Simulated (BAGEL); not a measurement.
# triplet GeCl4: levels of theory compared

Wanted: a comparison of 3 runs (ROHF/cc-pVDZ, ROHF/6-31G*, UHF/6-31G*) of triplet GeCl4. 

The calculation is run with BAGEL 1.2.2.

6 further runs of the same task are left out: 3 that didn't finish, 3 set aside as unsound or not needed. Runs told in other sessions of the task aren't counted.

**Experimental background.**

The values below are taken from reference works. For the tetrahedral ($T_d$) molecule in the gas, electron diffraction gives a Ge–Cl bond length of $2.113$ Å [4], and a second compilation of gas-phase structures lists $2.112$ Å [3]; the two entries need not be independent. Vibrational averaging makes such a distance longer than the equilibrium bond length of a static calculation, by a few thousandths of an ångström, which is more than the difference between the entries. The vibrational frequencies of the gas are $396.9$ cm$^{-1}$ for the symmetric stretch $\nu_1$ ($A_1$), $125.0$ cm$^{-1}$ for the bend $\nu_2$ ($E$), $459.1$ cm$^{-1}$ for the antisymmetric stretch $\nu_3$ ($F_2$) and $171.0$ cm$^{-1}$ for the bend $\nu_4$ ($F_2$) [5]. Anharmonicity places the observed stretches a few cm$^{-1}$ below their harmonic values, and each $^{37}$Cl atom in place of $^{35}$Cl lowers $\nu_1$ by roughly 3 cm$^{-1}$, so the decimals are not a fine test of a harmonic calculation for a single isotopologue.

Photoelectron spectroscopy of the gas gives vertical ionisation energies of $12.17 \pm 0.01$ eV for the $1t_1$ orbital, $12.64 \pm 0.02$ eV for $3t_2$, $14.88 \pm 0.01$ eV for $2t_2$ and $18.38 \pm 0.02$ eV for $2a_1$ [1]. These are to be compared with energies of the ion at the geometry of the neutral molecule, not with those of the relaxed ion. The average electric dipole polarizability of the ground state is $15.1 \times 10^{-24}$ cm$^3$ [2]. The standard enthalpy of formation of the gas from the elements is $-118.5$ kcal/mol [6]. The $^{73}$Ge NMR shift is $30.9$ ppm relative to Me$_4$Ge [7], but it is a value for the liquid or a solution, not for the gas, so it includes a medium effect that a calculation on the free molecule leaves out; such a calculation also needs the shielding of that reference compound at the same level of theory.

Sources

[1] a printed reference work, on photoelectron ionization energies of small inorganic molecules
[2] a printed reference work, on average electric dipole polarizabilities of molecules
[3] a printed reference work, on bond lengths and angles of gas-phase molecules
[4] a printed reference work, on gas-phase molecular structures, bond lengths and angles
[5] a printed reference work, on vibrational frequencies of tetrahedral halogeno compounds
[6] a printed reference work, on standard formation enthalpies of inorganic substances
[7] a printed reference work, on NMR chemical shifts of germanium, tin and lead

The runs below aren't set against these values.

### 1 The structure to begin with

The species is GeCl4 (5 atoms), meant as a triplet with charge 0. As SMILES of the parent species, `[Cl][Ge]([Cl])([Cl])[Cl]`. The coordinates come from a PBE0-D4/def2-TZVP relaxation. That shape belongs to the parent species and isn't relaxed for this state.

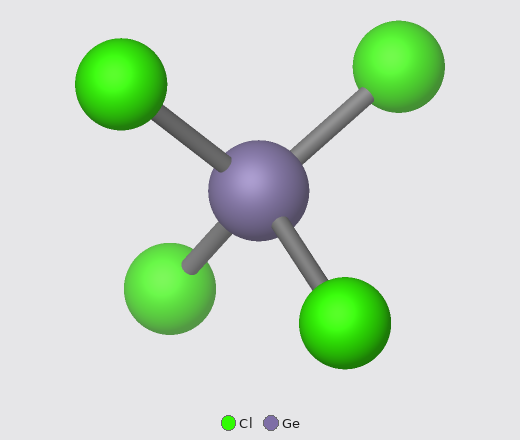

Viewed from a chosen angle; chlorine green, germanium purple.

### 2 The energy at ROHF/cc-pVDZ (density fitting with cc-pvqz-jkfit) (run 1)

Input file input.json:

```json
{ "bagel": [

{
  "title": "molecule",
  "basis": "cc-pvdz.json",
  "df_basis": "cc-pvqz-jkfit",
  "angstrom": true,
  "geometry": [
    { "atom": "Cl", "xyz": [   -0.989190,   -0.081580,    1.868640 ] },
    { "atom": "Ge", "xyz": [    0.000090,   -0.000040,    0.000100 ] },
    { "atom": "Cl", "xyz": [    1.631480,   -1.347370,    0.005960 ] },
    { "atom": "Cl", "xyz": [   -1.351400,   -0.535660,   -1.537220 ] },
    { "atom": "Cl", "xyz": [    0.709020,    1.964660,   -0.337480 ] }
  ]
},
{ "title": "rohf", "nopen": 2 },
{ "title": "print", "file": "orbitals.molden", "orbitals": true }

]}
```

The basis set cc-pVDZ is read from a file made from the Basis Set Exchange's data (not shown).

Command:

```sh
$ BAGEL_NUM_THREADS=1 BAGEL input.json > input.out
```

The log of the run:

```text
* using 1 threads per process

  ===============================================================
  ===============================================================

  *** Geometry ***

  { "atom" : "Cl", "xyz" : [     -1.869298,     -0.154164,      3.531218 ] },
  { "atom" : "Ge", "xyz" : [      0.000170,     -0.000076,      0.000189 ] },
  { "atom" : "Cl", "xyz" : [      3.083050,     -2.546160,      0.011263 ] },
  { "atom" : "Cl", "xyz" : [     -2.553776,     -1.012251,     -2.904925 ] },
  { "atom" : "Cl", "xyz" : [      1.339854,      3.712669,     -0.637745 ] },

  Number of auxiliary basis functions:      810

  Since a DF basis is specified, we compute 2- and 3-index integrals:
    o Being stored without compression. Storage requirement is 0.064 GB

  Number of basis functions:       99
  Number of electrons      :      100

    * METHOD: MOLECULE                             0.81

  *** Open-shell HF ***

  === Nuclear Repulsion ===
   809.8010382170

      * DIIS with orbital gradients will be used.

  === ROHF iteration (cc-pvdz.json) ===
      0      -3913.15148722          0.01365194           0.95
      1      -3913.21513715          0.00826136           0.93
      2      -3913.23086529          0.00487173           0.92
      3      -3913.23849217          0.00073766           0.93
      4      -3913.24098866          0.00071924           0.91
      5      -3913.24237111          0.00071731           0.93
      6      -3913.24342210          0.00072283           0.93
      7      -3913.24349581          0.00072431           0.93
      8      -3913.24418053          0.00072370           0.93
      9      -3913.24343429          0.00074355           0.93
     10      -3913.24565637          0.00069177           0.93
     11      -3913.25052705          0.00061324           0.92
     12      -3913.25042399          0.00049013           0.93
     13      -3913.25171854          0.00041598           0.92
     14      -3913.25299785          0.00037384           0.94
     15      -3913.25355314          0.00037610           0.93
[... 58 lines of this table left out ...]
     74      -3913.25395466          0.00000002           0.94
     75      -3913.25395466          0.00000002           0.94
     76      -3913.25395466          0.00000002           0.94
     77      -3913.25395466          0.00000002           0.94
     78      -3913.25395466          0.00000001           0.94
     79      -3913.25395466          0.00000001           0.94
     80      -3913.25395466          0.00000001           0.93
     81      -3913.25395466          0.00000001           0.94
    * SCF iteration converged.

    * S^2 (ROHF) is 2.0000

    * Permanent dipole moment:
           (    0.236188,    -0.525946,     0.689543) a.u.

    * METHOD: ROHF                                77.45

    * METHOD: PRINT                                0.02

  ===============================================================
```

It took 79 s on 1 thread of Arm Neoverse V1, shared host; peak memory 0.27 GiB.

### 3 The energy at ROHF/6-31G(d) (density fitting with cc-pvqz-jkfit, spherical functions) (run 2)

Input file hf.json:

```json
{ "bagel" : [

{
  "title" : "molecule",
  "basis" : "6-31gs.json",
  "df_basis" : "cc-pvqz-jkfit",
  "angstrom" : true,
  "geometry" : [
    { "atom" : "Cl", "xyz" : [      -0.989190,      -0.081580,       1.868640 ] },
    { "atom" : "Ge", "xyz" : [       0.000090,      -0.000040,       0.000100 ] },
    { "atom" : "Cl", "xyz" : [       1.631480,      -1.347370,       0.005960 ] },
    { "atom" : "Cl", "xyz" : [      -1.351400,      -0.535660,      -1.537220 ] },
    { "atom" : "Cl", "xyz" : [       0.709020,       1.964660,      -0.337480 ] }
  ]
},

{
  "title" : "rohf",
  "nopen" : 2
},

{
  "title" : "print",
  "file" : "orbitals.molden",
  "orbitals" : true
}

]}
```

The basis set 6-31G* is read from a file made from the Basis Set Exchange's data (not shown).

Command:

```sh
$ BAGEL_NUM_THREADS=1 BAGEL hf.json > hf.out
```

The log of the run:

```text
* using 1 threads per process

  ===============================================================
  ===============================================================

  *** Geometry ***

  { "atom" : "Cl", "xyz" : [     -1.869298,     -0.154164,      3.531218 ] },
  { "atom" : "Ge", "xyz" : [      0.000170,     -0.000076,      0.000189 ] },
  { "atom" : "Cl", "xyz" : [      3.083050,     -2.546160,      0.011263 ] },
  { "atom" : "Cl", "xyz" : [     -2.553776,     -1.012251,     -2.904925 ] },
  { "atom" : "Cl", "xyz" : [      1.339854,      3.712669,     -0.637745 ] },

  Number of auxiliary basis functions:      810

  Since a DF basis is specified, we compute 2- and 3-index integrals:
    o Being stored without compression. Storage requirement is 0.070 GB

  Number of basis functions:      104
  Number of electrons      :      100

    * METHOD: MOLECULE                             0.91

  *** Open-shell HF ***

  === Nuclear Repulsion ===
   809.8010382170

      * DIIS with orbital gradients will be used.

  === ROHF iteration (6-31gs.json) ===
      0      -3912.82993679          0.00997478           1.08
      1      -3912.87124718          0.00618404           1.06
      2      -3912.88071871          0.00401149           1.07
      3      -3912.88562808          0.00072548           1.07
      4      -3912.88764452          0.00065607           1.06
      5      -3912.88988055          0.00064103           1.06
      6      -3912.89209983          0.00063921           1.05
      7      -3912.89323515          0.00065139           1.06
      8      -3912.89297045          0.00060476           1.07
      9      -3912.89482374          0.00055029           1.05
     10      -3912.89630568          0.00053398           1.07
     11      -3912.89885558          0.00058153           1.07
     12      -3912.89990241          0.00029663           1.07
     13      -3912.90046699          0.00021135           1.05
     14      -3912.90079004          0.00017689           1.06
     15      -3912.90105637          0.00018696           1.07
[... 57 lines of this table left out ...]
     73      -3912.90115763          0.00000002           1.05
     74      -3912.90115763          0.00000002           1.06
     75      -3912.90115763          0.00000002           1.04
     76      -3912.90115763          0.00000002           1.07
     77      -3912.90115763          0.00000002           1.05
     78      -3912.90115763          0.00000002           1.06
     79      -3912.90115763          0.00000001           1.06
     80      -3912.90115763          0.00000001           1.07
    * SCF iteration converged.

    * S^2 (ROHF) is 2.0000

    * Permanent dipole moment:
           (    0.232364,    -0.517410,     0.678353) a.u.

    * METHOD: ROHF                                86.79

    * METHOD: PRINT                                0.03

  ===============================================================
```

Wall time 88 s (1 thread of Arm Neoverse V1, shared host); peak memory 0.29 GiB.

### 4 A single-point energy at UHF/6-31G(d) (density fitting with cc-pvqz-jkfit, spherical functions) (run 3)

Input file job.json:

```json
{ "bagel" : [

{
  "title" : "molecule",
  "basis" : "6-31gs.json",
  "df_basis" : "cc-pvqz-jkfit",
  "angstrom" : "true",
  "geometry" : [
    { "atom" : "Cl", "xyz" : [      -0.989190,      -0.081580,       1.868640 ] },
    { "atom" : "Ge", "xyz" : [       0.000090,      -0.000040,       0.000100 ] },
    { "atom" : "Cl", "xyz" : [       1.631480,      -1.347370,       0.005960 ] },
    { "atom" : "Cl", "xyz" : [      -1.351400,      -0.535660,      -1.537220 ] },
    { "atom" : "Cl", "xyz" : [       0.709020,       1.964660,      -0.337480 ] }
  ]
},

{ "title" : "uhf", "nopen" : 2 },

{ "title" : "print", "file" : "orbitals.molden", "orbitals" : "true" }

]}
```

The basis set 6-31G* is read from a file made from the Basis Set Exchange's data (not shown).

Command:

```sh
$ BAGEL_NUM_THREADS=1 BAGEL job.json > job.out
```

The log of the run:

```text
* using 1 threads per process

  ===============================================================
  ===============================================================

  *** Geometry ***

  { "atom" : "Cl", "xyz" : [     -1.869298,     -0.154164,      3.531218 ] },
  { "atom" : "Ge", "xyz" : [      0.000170,     -0.000076,      0.000189 ] },
  { "atom" : "Cl", "xyz" : [      3.083050,     -2.546160,      0.011263 ] },
  { "atom" : "Cl", "xyz" : [     -2.553776,     -1.012251,     -2.904925 ] },
  { "atom" : "Cl", "xyz" : [      1.339854,      3.712669,     -0.637745 ] },

  Number of auxiliary basis functions:      810

  Since a DF basis is specified, we compute 2- and 3-index integrals:
    o Being stored without compression. Storage requirement is 0.070 GB

  Number of basis functions:      104
  Number of electrons      :      100

    * METHOD: MOLECULE                             0.91

  *** Open-shell HF ***

  === Nuclear Repulsion ===
   809.8010382170

      * DIIS with orbital gradients will be used.

  === UHF iteration (6-31gs.json) ===
      0      -3912.82993679          0.00997478           1.07
      1      -3912.87856520          0.00615427           1.05
      2      -3912.88995184          0.00395097           1.06
      3      -3912.89499515          0.00074659           1.06
      4      -3912.89733597          0.00067564           1.06
      5      -3912.89980577          0.00066297           1.06
      6      -3912.90244943          0.00064922           1.04
      7      -3912.90584549          0.00060655           1.04
      8      -3912.90727506          0.00071297           1.02
      9      -3912.90641571          0.00069314           1.02
     10      -3912.90738531          0.00052269           1.02
     11      -3912.91008673          0.00037902           1.00
     12      -3912.91033390          0.00027229           1.00
     13      -3912.91082770          0.00018547           1.00
     14      -3912.91106992          0.00013959           1.00
     15      -3912.91113286          0.00011434           1.01
[... 62 lines of this table left out ...]
     78      -3912.91136582          0.00000002           1.08
     79      -3912.91136582          0.00000002           1.05
     80      -3912.91136582          0.00000002           1.06
     81      -3912.91136582          0.00000002           1.05
     82      -3912.91136582          0.00000002           1.07
     83      -3912.91136582          0.00000001           1.06
     84      -3912.91136582          0.00000001           1.07
     85      -3912.91136582          0.00000001           1.06
    * SCF iteration converged.

    * S^2 (UHF) is 2.0348

    * Permanent dipole moment:
           (    0.244997,    -0.545415,     0.715147) a.u.

    * METHOD: UHF                                 86.74

    * METHOD: PRINT                                0.03

  ===============================================================
```

Run time: 88 s. Hardware: 1 thread of Arm Neoverse V1, shared host; peak memory 0.29 GiB.

### 5 The series

```csv
run,level,energy (Eh),dipole moment (D),⟨S²⟩,wall time
1,ROHF/cc-pVDZ (density fitting with cc-pvqz-jkfit),-3913.253955,2.28,2.000,79 s
2,"ROHF/6-31G* (density fitting with cc-pvqz-jkfit, spherical functions)",-3912.901158,2.25,2.000,88 s
3,"UHF/6-31G* (density fitting with cc-pvqz-jkfit, spherical functions)",-3912.911366,2.37,2.035,88 s
```

### 6 Results

| quantity | value |
| --- | --- |
| run 3: total energy | -3912.91137 Eh |
| run 3: dipole moment | 2.37 D |
| run 3: ⟨S²⟩ | 2.035 |

What this shows: The dipole moment (its size) runs from 2.25 D (ROHF/6-31G*) to 2.37 D (UHF/6-31G*). All runs together took 4.2 min, the longest 88 s.
